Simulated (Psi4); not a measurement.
**SiH3Br (SMILES [SiH3]Br) at HF/STO-3G**

Aim: the vertical ionisation energy of SiH3Br at HF/STO-3G, from 2 runs. 

The results are computed with Psi4 1.11.

**Experimental background.**

All values here refer to gaseous SiH₃Br and are taken from reference compilations.

Microwave spectroscopy gives the Si–Br bond length. One compilation lists 2.210 Å [4]; another lists 2.209 Å [3], an old value that is labelled as an equilibrium length but is probably an effective one. An effective length includes zero-point motion and would normally exceed the minimum-energy distance by a few thousandths of an ångström, more than the difference between the two entries.

Four of the molecule's six fundamentals, all from vibrational spectroscopy, are given here. The two Si–H stretches nearly coincide, with the symmetric ν₁ (a₁) at 2200 cm⁻¹ and the degenerate ν₄ (e) at 2196 cm⁻¹ [2]. The symmetric SiH₃ deformation ν₂ (a₁) lies at 930 cm⁻¹, and the Si–Br stretch ν₃ (a₁) at 430 cm⁻¹ [2]. These are observed transitions, not harmonic frequencies. Anharmonicity matters most for the Si–H stretches, whose harmonic wavenumbers lie higher by roughly 80 cm⁻¹, far more than the separation of ν₁ and ν₄.

Gas-phase measurement of the electric dipole moment gives a total of 1.33 ± 0.03 D [1].

Photoelectron spectroscopy of the gas gives a Si 2p binding energy of 108.0 eV [5], quoted as one energy for the 2p level as a whole.

Sources

[1] a printed reference work, on gas-phase electric dipole moments of inorganic molecules
[2] a printed reference work, on vibrational frequencies of small polyatomic molecules
[3] a printed reference work, on microwave rotational spectra and molecular bond lengths
[4] a printed reference work, on gas-phase molecular structures of inorganic molecules
[5] a printed reference work, on core-level binding energies from photoelectron spectroscopy

The runs below aren't set against these values.

### 1 The structure to begin with

SiH3Br: 5 atoms, total charge 0, spin state singlet. As SMILES, `[SiH3]Br`. The coordinates come from a PBE0-D4/def2-TZVP relaxation.

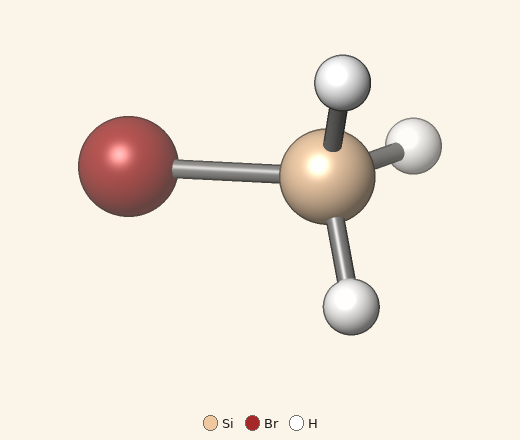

The structure, seen from a chosen angle (silicon light orange, bromine red, hydrogen white).

### 2 Energy and forces at HF/STO-3G

Input file job.inp:

```
memory 2.2 GB

molecule mol {
  Si
  Br 1 2.219274
  H 1 1.480573 2 108.39399
  H 1 1.480568 3 110.52685 2 118.65793
  H 1 1.480568 4 110.52754 3 -122.68346
  units angstrom
  symmetry c1
  no_reorient
  no_com
}

set globals {
  basis STO-3G
  reference rhf
  puream true
  e_convergence 1e-09
  d_convergence 1e-08
  scf_type pk
}

E, wfn = gradient('scf', return_wfn=True)
oeprop(wfn, 'MAYER_INDICES', 'LOWDIN_CHARGES', 'DIPOLE', title='SCF')
print_variables()
```

Launch:

```
$ psi4 -n 1 job.inp job.out
```

job.out:

```text
[...]
  Running in c1 symmetry.
[...]
  Nuclear repulsion =  150.830256526786201
[...]
  Multiplicity = 1
[...]
  Nalpha       = 26
  Nbeta        = 26
[...]
    Number of basis functions: 30
[...]
   @RHF iter   1: -2831.99677500402458   -2.47962e+00   7.27431e-03 DIIS/ADIIS
[...]
   @RHF iter   8: -2832.05169428081990   -3.63798e-12   1.58874e-09 DIIS
[...]
    Orbital Energies [Eh]
    ---------------------
    Doubly Occupied:
       1A   -484.422157     2A    -68.033522     3A    -63.151049
       4A    -57.700712     5A    -57.698761     6A    -57.698761
       7A     -9.102901     8A     -6.853844     9A     -6.842348
      10A     -6.842348    11A     -6.013859    12A     -4.039879
      13A     -4.038339    14A     -4.038339    15A     -2.209215
      16A     -2.205325    17A     -2.205325    18A     -2.194379
      19A     -2.194379    20A     -0.871509    21A     -0.676540
      22A     -0.463807    23A     -0.463805    24A     -0.380130
      25A     -0.305002    26A     -0.305002
[...]
  @RHF Final Energy: -2832.05169428081990
   => Energetics <=
    Nuclear Repulsion Energy =            150.8302565267862008
    One-Electron Energy =               -4263.8614266110280369
    Two-Electron Energy =                1280.9794758034220195
    Total Energy =                      -2832.0516942808199019
[...]
  -Total Gradient:
     Atom            X                  Y                   Z
    ------   -----------------  -----------------  -----------------
       1        0.000000108536    -0.000002546126     0.019245325159
       2       -0.000000130663    -0.000000392204     0.006113028110
       3        0.000000079688     0.029056160640    -0.008454055377
       4       -0.025162120637    -0.014526678844    -0.008451962988
       5        0.025162063075    -0.014526543466    -0.008452335089
[...]
 Multipole Moments:
 ------------------------------------------------------------------------------------
     Multipole            Electronic (a.u.)      Nuclear  (a.u.)        Total (a.u.)
 ------------------------------------------------------------------------------------
 L = 1.  Multiply by 2.5417464519 to convert [e a0] to [Debye]
 Dipole X            :          0.0000022           -0.0000014            0.0000008
 Dipole Y            :         -0.0000090            0.0000071           -0.0000019
 Dipole Z            :         10.2723898          -11.1759563           -0.9035664
 Magnitude           :                                                    0.9035664
[...]
```

Wall time 1.6 s (1 thread of Intel Xeon 6975P-C (Granite Rapids), shared host); peak memory 0.19 GiB.

### 3 The doublet cation: the energy at UHF/STO-3G

Input file brh3si.py:

```python
import psi4

psi4.set_memory(2200000000)
psi4.set_num_threads(1)
psi4.set_output_file('run.log', False)

m = psi4.geometry("""
1 2
Si    -0.147420     0.056100    -0.043220
Br     1.853020    -0.705130     0.543250
H     -1.064550    -0.105170     1.107850
H     -0.625550    -0.731350    -1.202270
H     -0.015510     1.485560    -0.405610
symmetry c1
""")

psi4.set_options({
    'reference': 'uhf',
    'puream': True,
    'e_convergence': 1e-09,
    'd_convergence': 1e-08,
    'scf_type': 'pk',
    'maxiter': 100,
})

E = psi4.energy("scf/STO-3G")
print(f'total energy {E:.8f} hartree = {E * 27.211386:.5f} eV')
for k, v in sorted(psi4.core.scalar_variables().items()):
    print(f'{k:45s} {v:18.10f}')
```

Launch:

```
$ python brh3si.py
```

run.log:

```text
[...]
  Running in c1 symmetry.
[...]
  Nuclear repulsion =  150.830234135502508
[...]
  Multiplicity = 2
[...]
  Nalpha       = 26
  Nbeta        = 25
[...]
    Number of basis functions: 30
[...]
   @UHF iter   1: -2831.54016547440642   -2.02301e+00   1.06230e-02 DIIS/ADIIS
[...]
   @UHF iter  16: -2831.77363483601357    9.09495e-13   4.54998e-09 DIIS
[...]
   @S^2 Observed:                7.522678426E-01
[...]
    Orbital Energies [Eh]
    ---------------------
    Alpha Occupied:
       1A   -484.931683     2A    -68.288119     3A    -63.651972
       4A    -58.205384     5A    -58.200342     6A    -58.198797
       7A     -9.588289     8A     -7.344492     9A     -7.329966
      10A     -7.320098    11A     -6.267437    12A     -4.292858
      13A     -4.291012    14A     -4.291002    15A     -2.696966
      16A     -2.695663    17A     -2.687253    18A     -2.679385
      19A     -2.678146    20A     -1.267948    21A     -0.929700
      22A     -0.772573    23A     -0.724901    24A     -0.723227
      25A     -0.667665    26A     -0.648166
    Alpha Virtual:
[...]
  @UHF Final Energy: -2831.77363483601357
   => Energetics <=
    Nuclear Repulsion Energy =            150.8302341355025078
    One-Electron Energy =               -4243.4792408881548909
    Two-Electron Energy =                1260.8753719166388692
    Total Energy =                      -2831.7736348360135707
  UHF NO Occupations:
  HONO-2 :   24  A 1.9997020
  HONO-1 :   25  A 1.9992068
[...]
 Multipole Moments:
 ------------------------------------------------------------------------------------
     Multipole            Electronic (a.u.)      Nuclear  (a.u.)        Total (a.u.)
 ------------------------------------------------------------------------------------
 L = 1.  Multiply by 2.5417464519 to convert [e a0] to [Debye]
 Dipole X            :          9.2274577          -10.0739417           -0.8464840
 Dipole Y            :         -3.5206340            3.8334458            0.3128118
 Dipole Z            :          2.7391920           -2.9533757           -0.2141836
 Magnitude           :                                                    0.9275026
[...]
```

The script printed:

```text
total energy -2831.77363484 hartree = -77056.48544 eV
CURRENT ENERGY                                  -2831.7736348360
CURRENT REFERENCE ENERGY                        -2831.7736348360
DD SOLVATION ENERGY                                 0.0000000000
HF KINETIC ENERGY                                2826.1872126891
HF POTENTIAL ENERGY                             -5657.9608475251
HF TOTAL ENERGY                                 -2831.7736348360
HF VIRIAL RATIO                                     2.0019766639
NUCLEAR REPULSION ENERGY                          150.8302341355
ONE-ELECTRON ENERGY                             -4243.4792408882
PCM POLARIZATION ENERGY                             0.0000000000
PE ENERGY                                           0.0000000000
SCF ITERATION ENERGY                            -2831.7736348360
SCF ITERATIONS                                     16.0000000000
SCF TOTAL ENERGY                                -2831.7736348360
TWO-ELECTRON ENERGY                              1260.8753719166
```

Wall time 1.3 s (1 thread of Intel Xeon 6975P-C (Granite Rapids), shared host); peak memory 0.2 GiB.

### 4 Summary of results

At HF/STO-3G:

```
                                          quantity           value
                      singlet SiH3Br: total energy  -2832.05169 Eh
                     singlet SiH3Br: dipole moment          2.30 D
                       singlet SiH3Br: HOMO energy        -8.30 eV
                       singlet SiH3Br: LUMO energy         9.33 eV
                     singlet SiH3Br: HOMO–LUMO gap        17.63 eV
          singlet SiH3Br: largest force on an atom      1.556 eV/Å
                      doublet cation: total energy  -2831.77363 Eh
doublet cation: HOMO energy (highest over α and β)       -17.19 eV
 doublet cation: LUMO energy (lowest over α and β)        -6.85 eV
                              doublet cation: ⟨S²⟩           0.752
vertical ionisation energy (to the doublet cation)        7.566 eV
```

The vertical ionisation energy comes to 7.57 eV (730 kJ/mol). The largest force (singlet SiH3Br) is 1.56 eV/Å: the shape isn't a stationary point for this species at this level. The negative HOMO energy of the first species, 8.30 eV, lies 0.73 eV above that difference. In a minimal basis such a difference can be off by several eV, whatever the method.
